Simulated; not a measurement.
**wB97M-V/STO-3G run of GeH4 (SMILES [H][Ge]([H])([H])[H])**

Aim: the energy change on altering one bond length of GeH4 at wB97M-V/STO-3G, from 2 runs. 

Program for the calculation: unnamed code.

30 further runs of the same task are left out: 2 that didn't finish, 28 set aside as unsound or not needed.

**What is known from experiment.**

All the values below are taken from reference works and serve as general checks on a calculation rather than fine tests.

The Ge-H bond length of the tetrahedral molecule is given as 1.5251 Å, from infrared and Raman spectroscopy [2], and as 1.527 Å [1]. The two differ by about 0.002 Å, so either can serve as the reference for a computed geometry.

The fundamentals from vibrational spectroscopy are ν1 (a1) at 2106 cm⁻¹, ν2 (e) at 930.9 cm⁻¹, ν3 (t2) at 2113.6 cm⁻¹ and ν4 (t2) at 819.3 cm⁻¹ [3]. The antisymmetric stretch is also listed at 2114 cm⁻¹ [1]. In these older values the two stretches lie about 8 cm⁻¹ apart; later high-resolution work puts them closer still, within roughly 1 cm⁻¹, so their order is a poor test of a harmonic calculation. Against a static calculation, zero-point motion lengthens the bond by roughly 0.01 Å, and anharmonicity lowers the stretching fundamentals by roughly 80 cm⁻¹ from their harmonic values.

Soft X-ray absorption shows Ge 3p excitation lines at 124.7 and 129.7 eV [4]. These compare with energies of core-excited states, not with ground-state orbital energies.

The ⁷³Ge NMR shift is −283.7 ppm relative to Me4Ge [5], probably measured in the liquid or in solution rather than in the gas, so it is only a rough guide for the free molecule; a computed counterpart needs the shielding of both molecules at the same level of theory.

Two energies call for caution. The proton affinity, for formation of GeH5⁺, is 166.2 kcal/mol from work of 1980 [6]; it is tied to the scale of its time, and the later scale is higher. The first ionisation potential is listed as 11.33 eV [6], an old onset value well above the adiabatic threshold of about 10.5 eV from later photoionisation work, and it is not a sound reference for an adiabatic calculation.

Sources

[1] a printed reference work, on XH stretching frequencies of simple hydrides
[2] a printed reference work, on gas-phase molecular structures, bond lengths and angles
[3] a printed reference work, on vibrational frequencies of small polyatomic molecules
[4] a printed reference work, on synchrotron absorption and photoionization spectroscopy of molecules
[5] a printed reference work, on NMR chemical shifts of germanium, tin and lead
[6] a printed reference work, on gas-phase ion energetics and ionization potentials

The runs below aren't set against these values.

### Step 1. The system as given

GeH4: 5 atoms, total charge 0, spin state singlet. As SMILES, `[H][Ge]([H])([H])[H]`. Geometry: a GFN2-xTB relaxation, a rough one for these elements and not checked as a minimum.

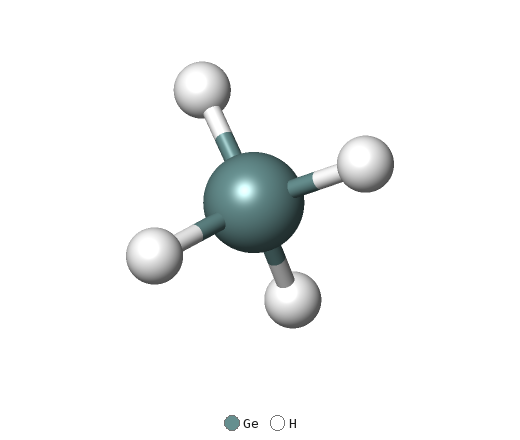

Viewed from a chosen angle; germanium teal, hydrogen white.

### Step 2. A single-point energy at wB97M-V/STO-3G

molecule.yaml reads:

```yaml
crystal:
  periodic: [false, false, false]
  atoms:
    - {symbol: Ge, position_ang: [0.000120, 0.000440, -0.000220]}
    - {symbol: H, position_ang: [0.011480, -0.018150, 1.481920]}
    - {symbol: H, position_ang: [1.394900, 0.010030, -0.503500]}
    - {symbol: H, position_ang: [-0.707610, 1.213950, -0.473620]}
    - {symbol: H, position_ang: [-0.698890, -1.206270, -0.504580]}
basis:
  gaussian: {orbitals: STO-3G}
hamiltonian: {xc: {name: wB97M-V}}
magnetization: {spin_polarized: false, initial_magnetization: 0}
accuracy: high
```

The run is started by

```console
$ dft run molecule.yaml --threads 1 --pin off --max-ram 2610MiB --events-out events.jsonl --progress --plain --runs-dir runs
```

The program printed:

```text
Warning: RAYON_NUM_THREADS=1 ignored (pool sized by the plan → 1); use --threads N
Functional definition: wB97M-V
  name "wB97M-V"
  parameter omega = 0.3/bohr
  parameter cx = 0.15
  parameter cx01 = 1.007
  parameter cx10 = 0.259
  parameter css00 = 0.443
  parameter css04 = -1.437
  parameter css10 = -4.535
  parameter css20 = -3.390
  parameter css43 = 4.278
  parameter cos00 = 1.000
  parameter cos10 = 1.358
  parameter cos20 = 2.924
  parameter cos21 = -8.812
  parameter cos60 = -1.390
  parameter cos61 = 9.142
  parameter b = 6.0
  parameter c = 0.01
  gx(w, u) = 1 - cx + cx01*u + cx10*w
  gss(w, u) = css00 + css04*u^4 + css10*w + css20*w^2 + css43*w^4*u^3
  gos(w, u) = cos00 + cos10*w + (cos20 + cos21*u)*w^2 + (cos60 + cos61*u)*w^6
  exchange = spin_sum(e_x_unif_sr(omega)*gx(b97_w, b97_u_x)) + cx*exact_x_sr(omega) + exact_x_lr(omega)
  correlation = spin_sum(e_c_pw_mod_same_spin*gss(b97_w, b97_u_same))
      + integral(e_c_pw_mod_opposite_spin*gos(b97_w_opposite, b97_u_opposite)) + vv10(b, c)
290 factors; integrals over basis functions are off by at most 7.8e-9 eV
110 factors; integrals over basis functions are off by at most 4.9e-10 eV
mean field evaluation 1: about -55933.4287 eV, gradient 7.4e0 eV
mean field evaluation 2: about -55933.6449 eV, gradient 1.8e0 eV
mean field evaluation 4: about -55933.6584 eV, gradient 1.7e-2 eV
mean field evaluation 8: about -55933.6267 eV, gradient 1.4e-4 eV
mean field -55933.62666482 eV, -2055.5228667584 hartree, gradient 6.3e-8 eV, S^2 0.000000; 0 other end points of the search recorded, 0 dependent functions left out
reference -55933.62666718 eV, -2055.5228668449 hartree; 18, 18 occupied and 4, 4 virtual orbitals, 290 factors
Total energy: -55933.62666718 eV, -2055.5228668449 hartree
```

Wall time 7.2 s (1 thread of Intel Xeon Platinum 8375C at 2.90GHz (Ice Lake), shared host); peak memory 0.26 GiB.

### Step 3. The distorted shape, same level

job.yaml reads:

```yaml
basis:
  gaussian:
    orbitals: STO-3G
crystal:
  periodic: [false, false, false]
  atoms:
    - {symbol: Ge, position_ang: [0.177035, -0.302908, 0.118118]}
    - {symbol: H, position_ang: [0.188395, -0.321498, 1.600258]}
    - {symbol: H, position_ang: [1.571815, -0.293318, -0.385162]}
    - {symbol: H, position_ang: [-0.707610, 1.213950, -0.473620]}
    - {symbol: H, position_ang: [-0.521975, -1.509618, -0.386242]}
hamiltonian:
  xc: {name: wB97M-V}
accuracy: high
```

The run is started by

```console
$ dft run job.yaml --threads 1 --pin off --max-ram 2610MiB --events-out events.jsonl --progress --plain --runs-dir runs
```

The program printed, shortened:

```text
Warning: RAYON_NUM_THREADS=1 ignored (pool sized by the plan → 1); use --threads N
[... 2 set-up lines as earlier in the session ...]
[...]
  gx(w, u) = 1 - cx + cx01*u + cx10*w
  gss(w, u) = css00 + css04*u^4 + css10*w + css20*w^2 + css43*w^4*u^3
  gos(w, u) = cos00 + cos10*w + (cos20 + cos21*u)*w^2 + (cos60 + cos61*u)*w^6
[...]
      + integral(e_c_pw_mod_opposite_spin*gos(b97_w_opposite, b97_u_opposite)) + vv10(b, c)
287 factors; integrals over basis functions are off by at most 7.9e-9 eV
110 factors; integrals over basis functions are off by at most 5.1e-10 eV
[...]
mean field -55932.30932720 eV, -2055.4744554937 hartree, gradient 4.4e-8 eV, S^2 0.000000; 0 other end points of the search recorded, 0 dependent functions left out
reference -55932.30932963 eV, -2055.4744555829 hartree; 18, 18 occupied and 4, 4 virtual orbitals, 287 factors
Total energy: -55932.30932963 eV, -2055.4744555829 hartree
```

Wall time 7.8 s (1 thread of Intel Xeon Platinum 8375C at 2.90GHz (Ice Lake), shared host); peak memory 0.26 GiB.

### Step 4. What came out

Level: wB97M-V/STO-3G.

| quantity | value |
| --- | --- |
| first shape: total energy | -2055.52287 Eh |
| distorted shape: total energy | -2055.47446 Eh |
| energy change with the Ge1–H4 bond stretched from 1.482 to 1.853 Å | 1.317 eV |

What this shows: With the Ge1–H4 bond stretched from 1.482 to 1.853 Å the energy rises by 1.32 eV (30 kcal/mol). The first shape isn't relaxed at this level, so the change isn't measured from a minimum. The minimal basis adds a large error of its own.
